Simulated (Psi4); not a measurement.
# UMP2/cc-pVDZ (density fitting, density fitting for correlation, sweep point 1) run of HS (SMILES [SH])

What is the vertical doublet–quartet gap of HS at UMP2/cc-pVDZ (density fitting, density fitting for correlation, sweep point 1)? 

Program for the calculation: Psi4 1.11.

**What is known from experiment.**

HS is a diatomic radical with a single S–H σ bond and an unpaired electron in a π orbital that is essentially a sulfur 3p lone-pair orbital. All values here are taken from reference works.

The ground-state bond length is 1.341 Å [9], in line with the usual equilibrium distance. The harmonic frequency of the same state is 2697.0 cm⁻¹ [9]; this is an older value, and later measurements run from about the same figure to some 15 cm⁻¹ above it. The bond dissociation energy D₀ is given as 3.53 eV [8], which is low against the usual value of about 3.6 eV. As a D₀, it is smaller than the well depth of a calculated potential curve by the zero-point energy, about 0.17 eV.

The bond is only weakly polar, with a dipole moment of 0.758 D [7].

Removing an electron from the π shell takes 10.4219 ± 0.0004 eV [4]. Adding one fills that shell and gives closed-shell HS⁻; the electron affinity is listed as 2.319 ± 0.01 eV [5] and as 2.314 eV [6], a difference that lies within the uncertainty of the first.

For the gas-phase enthalpy of formation, the values are 143.0 ± 0.8 kJ/mol at 298 K [3], 138.5 ± 8 kJ/mol at 298 K [2] and 145 ± 20 kJ/mol [1]. They span 6.5 kJ/mol and agree within their uncertainties, the first being much the most tightly bounded.

Sources

[1] a printed reference work, on thermochemical and electrochemical data tables
[2] a printed reference work, on heats of formation of free radicals
[3] a printed reference work, on enthalpies of formation of free radicals
[4] a printed reference work, on ionisation energies of gas-phase atoms and small molecules
[5] a printed reference work, on electron affinities from negative-ion charge transfer reactions
[6] a printed reference work, on electron affinities and ionization of atoms and molecules
[7] a printed reference work, on electric dipole moments of small molecules
[8] a printed reference work, on spectroscopic constants of diatomic molecules
[9] a printed reference work, on ab initio calculations of small molecule properties

This is context; the session makes no direct comparison.

### Step 1. The structure to begin with

HS: 2 atoms, total charge 0, spin state doublet. SMILES: `[SH]`. Geometry: relaxed at PBE0-D4/def2-TZVP.

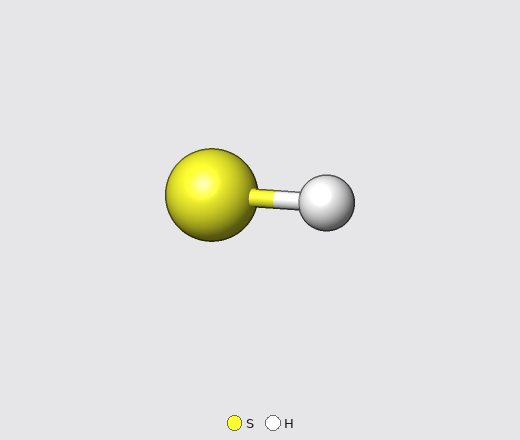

The structure, seen from a chosen angle (sulfur yellow, hydrogen white).

### Step 2. A single-point energy at UMP2/cc-pVDZ (density fitting, density fitting for correlation, sweep point 1)

job.dat reads:

```
memory 1.6 GB

molecule mol {
  0 2
  S      1.08576104    -0.35490946     0.55833848
  H     -1.08576104     0.35490946    -0.55833848
  units bohr
  symmetry c1
}

set {
  basis cc-pVDZ
  reference uhf
  puream true
  scf_type df
  num_frozen_docc 5
  maxiter 100
}

energy("mp2")
print_variables()
```

Started as:

```
$ psi4 job.dat job.out -n 1
```

job.out:

```text
[...]
  Running in c1 symmetry.
[...]
  Nuclear repulsion =    6.292039457369341
[...]
  Multiplicity = 2
[...]
  Nalpha       = 9
  Nbeta        = 8
[...]
    Number of basis functions: 23
[...]
   @DF-UHF iter   1:  -398.07246643977908   -4.20646e-01   5.80521e-03 DIIS/ADIIS
[...]
   @DF-UHF iter  12:  -398.08893251827749   -2.84217e-13   2.46853e-09 DIIS
[...]
   @S^2 Observed:                7.588588510E-01
[...]
    Orbital Energies [Eh]
    ---------------------
    Alpha Occupied:
       1A    -91.985873     2A     -8.987060     3A     -6.682729
       4A     -6.664959     5A     -6.661549     6A     -0.984565
       7A     -0.546350     8A     -0.463766     9A     -0.397641
    Alpha Virtual:
      10A      0.158263    11A      0.466418    12A      0.645132
      13A      0.675343    14A      0.688094    15A      0.728125
      16A      0.771118    17A      0.785456    18A      0.786892
      19A      0.827982    20A      1.204889    21A      1.671404
      22A      1.687295    23A      2.325933
[...]
  @DF-UHF Final Energy:  -398.08893251827749
   => Energetics <=
    Nuclear Repulsion Energy =              6.2920394573693414
    One-Electron Energy =                -562.6822443697576546
    Two-Electron Energy =                 158.3012723941108106
    Total Energy =                       -398.0889325182774883
  UHF NO Occupations:
  HONO-2 :    7  A 1.9997656
  HONO-1 :    8  A 1.9958654
[...]
 Multipole Moments:
 ------------------------------------------------------------------------------------
     Multipole            Electronic (a.u.)      Nuclear  (a.u.)        Total (a.u.)
 ------------------------------------------------------------------------------------
 L = 1.  Multiply by 2.5417464519 to convert [e a0] to [Debye]
 Dipole X            :          0.0000000            0.0000000            0.0000000
 Dipole Y            :          0.0000000           -0.0000000            0.0000000
 Dipole Z            :          0.8160194           -1.2218637           -0.4058443
 Magnitude           :                                                    0.4058443
[...]
```

Wall time 3.6 s (1 thread of Intel Xeon at 2.70GHz, shared host); peak memory 0.24 GiB.

### Step 3. The quartet at the same level

hs.dat reads:

```
memory 1.6 GB

molecule geom {
  0 4
  S      1.08576104    -0.35490946     0.55833848
  H     -1.08576104     0.35490946    -0.55833848
  units au
  symmetry c1
}

set basis cc-pVDZ
set reference uhf
set puream true
set scf_type df
set num_frozen_docc 5
set maxiter 100

energy("mp2")
```

Started as:

```
$ psi4 -i hs.dat -o hs.out -n 1
```

hs.out:

```text
[...]
  Running in c1 symmetry.
[...]
  Nuclear repulsion =    6.292039457369341
[...]
  Multiplicity = 4
[...]
  Nalpha       = 10
  Nbeta        = 7
[...]
    Number of basis functions: 23
[...]
   @DF-UHF iter   1:  -397.87592935848733   -2.24109e-01   6.01571e-03 DIIS/ADIIS
[...]
   @DF-UHF iter  11:  -397.89299493882379   -5.68434e-13   2.57369e-09 DIIS
[...]
   @S^2 Observed:                3.757565474E+00
[...]
    Orbital Energies [Eh]
    ---------------------
    Alpha Occupied:
       1A    -92.065142     2A     -9.068503     3A     -6.758472
       4A     -6.758472     5A     -6.742438     6A     -1.090191
       7A     -0.624842     8A     -0.539291     9A     -0.539291
      10A     -0.157940
    Alpha Virtual:
      11A      0.438477    12A      0.586604    13A      0.586604
      14A      0.609001    15A      0.672592    16A      0.672592
      17A      0.680921    18A      0.680921    19A      0.767648
      20A      1.136958    21A      1.685437    22A      1.685437
      23A      2.338587
[...]
  @DF-UHF Final Energy:  -397.89299493882379
   => Energetics <=
    Nuclear Repulsion Energy =              6.2920394573693414
    One-Electron Energy =                -561.4234570736010710
    Two-Electron Energy =                 157.2384226774079252
    Total Energy =                       -397.8929949388237901
  UHF NO Occupations:
  HONO-2 :    8  A 1.0000000
  HONO-1 :    9  A 1.0000000
[...]
 Multipole Moments:
 ------------------------------------------------------------------------------------
     Multipole            Electronic (a.u.)      Nuclear  (a.u.)        Total (a.u.)
 ------------------------------------------------------------------------------------
 L = 1.  Multiply by 2.5417464519 to convert [e a0] to [Debye]
 Dipole X            :          0.0000000            0.0000000            0.0000000
 Dipole Y            :          0.0000000           -0.0000000            0.0000000
 Dipole Z            :          1.9941480           -1.2218637            0.7722842
 Magnitude           :                                                    0.7722842
[...]
```

It took 4.2 s on 1 thread of Intel Xeon at 2.70GHz, shared host; peak memory 0.24 GiB.

### Step 4. Results

At UMP2/cc-pVDZ (density fitting, density fitting for correlation, sweep point 1), 5 core orbitals frozen:

```
                                                           quantity          value
                                              doublet: total energy  -398.20102 Eh
doublet: HOMO energy (Hartree–Fock orbitals) (highest over α and β)      -10.18 eV
 doublet: LUMO energy (Hartree–Fock orbitals) (lowest over α and β)        0.43 eV
               doublet: correlation energy (5 core orbitals frozen)     -112.1 mEh
                         doublet: ⟨S²⟩ of the reference determinant          0.759
                                              quartet: total energy  -397.99002 Eh
quartet: HOMO energy (Hartree–Fock orbitals) (highest over α and β)       -4.30 eV
 quartet: LUMO energy (Hartree–Fock orbitals) (lowest over α and β)       -0.40 eV
               quartet: correlation energy (5 core orbitals frozen)      -97.0 mEh
                         quartet: ⟨S²⟩ of the reference determinant          3.758
                   vertical energy of the quartet above the doublet       5.742 eV
```

**Reading.** At this shape the quartet lies 5.74 eV (132 kcal/mol) above the doublet.
